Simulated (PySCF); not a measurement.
**GeH3Cl: geometry, core binding energies**

What core binding energies should GeH3Cl (`[Cl][GeH3]`) show?

The runs use PySCF 2.14.0, with density-fitted response routines of our own; the level of theory stands in each step. All values are computed, except where a source is named. Atoms are numbered from 0 throughout.

**What is known from experiment.**

The values here refer to the free GeH₃Cl molecule, a symmetric top of C₃ᵥ symmetry, and all are compiled values from reference works. The Ge–Cl bond length is 2.150 Å, from infrared and microwave spectroscopy of the gas [3]. The total electric dipole moment in the gas phase is 2.13 ± 0.02 D [2].

Vibrational spectroscopy of the gas gives all six fundamentals, three of species a₁ and three doubly degenerate ones of species e. The Ge–H stretches lie at 2121 cm⁻¹ (ν₁, a₁) and 2129.1 cm⁻¹ (ν₄, e) [1]. The GeH₃ deformations follow at 848 cm⁻¹ (ν₂, a₁) and 874.7 cm⁻¹ (ν₅, e), and the GeH₃ rock at 603.9 cm⁻¹ (ν₆, e) [1]. The lowest fundamental, mainly the Ge–Cl stretch, is at 423 cm⁻¹ (ν₃, a₁) [1]. The two Ge–H stretches are thus only about 8 cm⁻¹ apart, with the degenerate one higher, while the two deformations differ by about 27 cm⁻¹ in the same order.

These are observed fundamentals, and anharmonicity places the two Ge–H stretches some tens of cm⁻¹ below the corresponding harmonic frequencies, with much smaller effects expected for the Ge–Cl stretch. The compiled values suit a general check of a calculation better than a fine test.

Sources

[1] a printed reference work, on vibrational frequencies of small polyatomic molecules
[2] a printed reference work, on gas-phase electric dipole moments of inorganic molecules
[3] a printed reference work, on gas-phase molecular structures, bond lengths and angles

This is context; the session makes no direct comparison.

## Step 1: Starting geometry

5 atoms, charge 0, multiplicity 1; geometry from: GFN2-xTB.

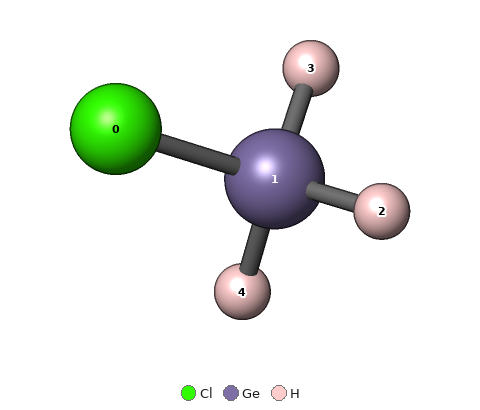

The starting geometry (chlorine green, germanium purple, hydrogen pink), atoms numbered; sticks join atoms by distance.

## Step 2: Geometry optimisation at PBE0-D3(BJ)/def2-TZVP

Job settings and geometry (Å):

```
{"job": {"xc": "PBE0", "basis": "def2-TZVP", "d3": "d3bj", "grid": 2, "kind": "geom"}, "charge": 0, "multiplicity": 1}
Cl     1.433280    -0.006610    -0.004630
Ge    -0.652160     0.003010     0.002090
H     -1.133730     1.395640    -0.275130
H     -1.133510    -0.449850     1.349690
H     -1.147010    -0.931310    -1.061070
```

The program printed:

```text
step   0  E = -2538.63291395  max force = 0.024704
step   1  E = -2538.63557945  max force = 0.010035
step   2  E = -2538.63576358  max force = 0.003187
step   3  E = -2538.63578686  max force = 0.000044
step   4  E = -2538.63578688  max force = 0.000016
optimisation converged
```

It took 15 s on 4 threads of Arm Neoverse N1, shared host.

Along the way:

| step | energy from step 0 (eV) | largest force component (eV/Å) |
| --- | --- | --- |
| 0 | 0.0000 | 1.2703 |
| 1 | -0.0725 | 0.5160 |
| 2 | -0.0775 | 0.1639 |
| 3 | -0.0782 | 0.0023 |
| 4 | -0.0782 | 0.0008 |

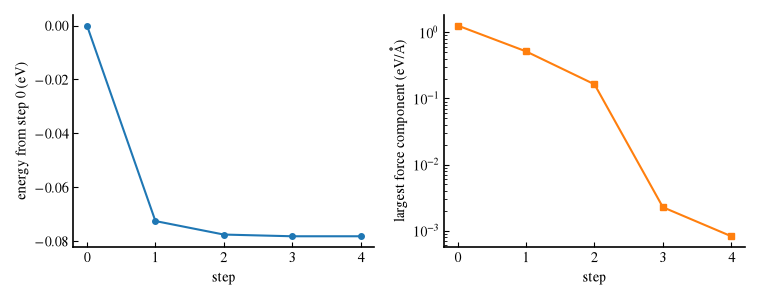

Energy and largest force along the relaxation.

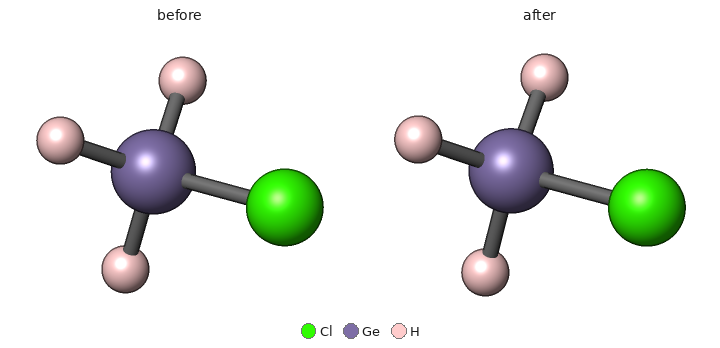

Before and after, at one scale.

Distances of close pairs at the start and the end, largest changes first:

| bond | before (Å) | after (Å) | change (Å) |
| --- | --- | --- | --- |
| Cl0–Ge1 | 2.085 | 2.155 | +0.070 |
| Ge1–H4 | 1.499 | 1.532 | +0.033 |
| Ge1–H2 | 1.499 | 1.532 | +0.033 |
| Ge1–H3 | 1.501 | 1.532 | +0.031 |

The final coordinates are the input of the step that follows.

| at the end point | value |
| --- | --- |
| point group (found at 0.08 Å tolerance) | C3v |
| rotational constants (GHz, main isotopes) | 77.980, 4.307, 4.307 |
| dipole moment (D) | 1.96 |

## Step 3: Core holes by ΔSCF: SCAN, X2C

Job settings and geometry (Å):

```
{"job": {"kind": "xps", "metal_2p": true}, "charge": 0, "multiplicity": 1}
Cl     1.467837    -0.006701    -0.006124
Ge    -0.687110     0.002891     0.002862
H     -1.132789     1.440412    -0.282971
H     -1.134300    -0.463702     1.391783
H     -1.146769    -0.962020    -1.094600
```

Method: delta-SCF UKS SCAN, pcX-2 on the ionised atom (unc-x2c-TZVPall on a metal), pcseg-1 elsewhere, spin-free X2C.

The program printed:

```text
ground state, core basis on atom 0 (Cl), 102 functions
  cycle   1  E = -2557.46003249  |g| = 3.07e-01
  cycle   2  E = -2557.43327173  |g| = 4.54e-01
  cycle   3  E = -2557.48129853  |g| = 3.71e-02
  cycle   4  E = -2557.48155479  |g| = 1.34e-02
  cycle   5  E = -2557.48158791  |g| = 2.41e-03
  cycle   6  E = -2557.48159162  |g| = 8.70e-04
  cycle   7  E = -2557.48159215  |g| = 2.15e-04
  E(ground) = -2557.59831473 Eh
hole in Cl 1s of atom 0
  cycle   1  E = -2452.28932216  |g| = 5.47e+00
  cycle   2  E = -2452.93032809  |g| = 2.08e+00
  cycle   3  E = -2453.38141401  |g| = 5.95e-01
  cycle   4  E = -2453.51852951  |g| = 1.65e-01
  cycle   5  E = -2453.53257224  |g| = 3.37e-02
  cycle   6  E = -2453.53279338  |g| = 1.84e-02
  cycle   7  E = -2453.53293569  |g| = 4.05e-03
  cycle   8  E = -2453.53294572  |g| = 5.43e-04
  cycle   9  E = -2453.53294493  |g| = 1.04e-04
  E(ion) = -2453.65827990 Eh   <S^2> = 0.7520   hole on atom = 1.000   binding energy = 2828.352 eV
hole in Cl 2p of atom 0
  cycle   1  E = -2549.42543639  |g| = 1.71e+00
  cycle   2  E = -2549.53728107  |g| = 1.19e+00
  cycle   3  E = -2549.87943710  |g| = 1.38e-01
  cycle   4  E = -2549.88879642  |g| = 5.18e-02
  cycle   5  E = -2549.89054515  |g| = 7.00e-03
  cycle   6  E = -2549.89058883  |g| = 1.59e-03
  cycle   7  E = -2549.89058862  |g| = 2.52e-04
  E(ion) = -2550.01559066 Eh   <S^2> = 0.7519   hole on atom = 1.001   binding energy = 206.336 eV
  2p3/2 = 205.744 eV   2p1/2 = 207.398 eV
```

Run time: 3.9 s. Hardware: 4 threads of Arm Neoverse N1, shared host.

The holes in one table. −ε is the ground-state orbital energy:

| hole | stands for | environment | ΔSCF (eV; 2p as the shell's mean) | −ε (eV) | ⟨S²⟩ |
| --- | --- | --- | --- | --- | --- |
| Cl1s on Cl0 | Cl0 | chlorine bonded to Ge | 2828.35 | 2763.4 | 0.752 |
| Cl2p on Cl0 | Cl0 | chlorine bonded to Ge | 206.30 | 193.2 | 0.752 |

With the spin-orbit splitting: Cl0 2p3/2 205.74, 2p1/2 207.40 eV. The table gives each 2p level as the mean over the whole 2p shell (two parts 2p3/2, one part 2p1/2), which differs a little from the single hole in the log.

## Step 4: Outcome

| quantity | value |
| --- | --- |
| point group | C3v |
| rotational constants (main isotopes) | 77.98, 4.31, 4.31 GHz |
| Cl1s binding energies, SCAN/pcX-2 | Cl0 2828.35 eV |
| Cl2p binding energies, SCAN/pcX-2 | Cl0 206.30 eV |

What this shows: Relaxing lowered the energy by 0.078 eV in 4 steps; the close pair that moved most is Cl0–Ge1, from 2.085 to 2.155 Å.
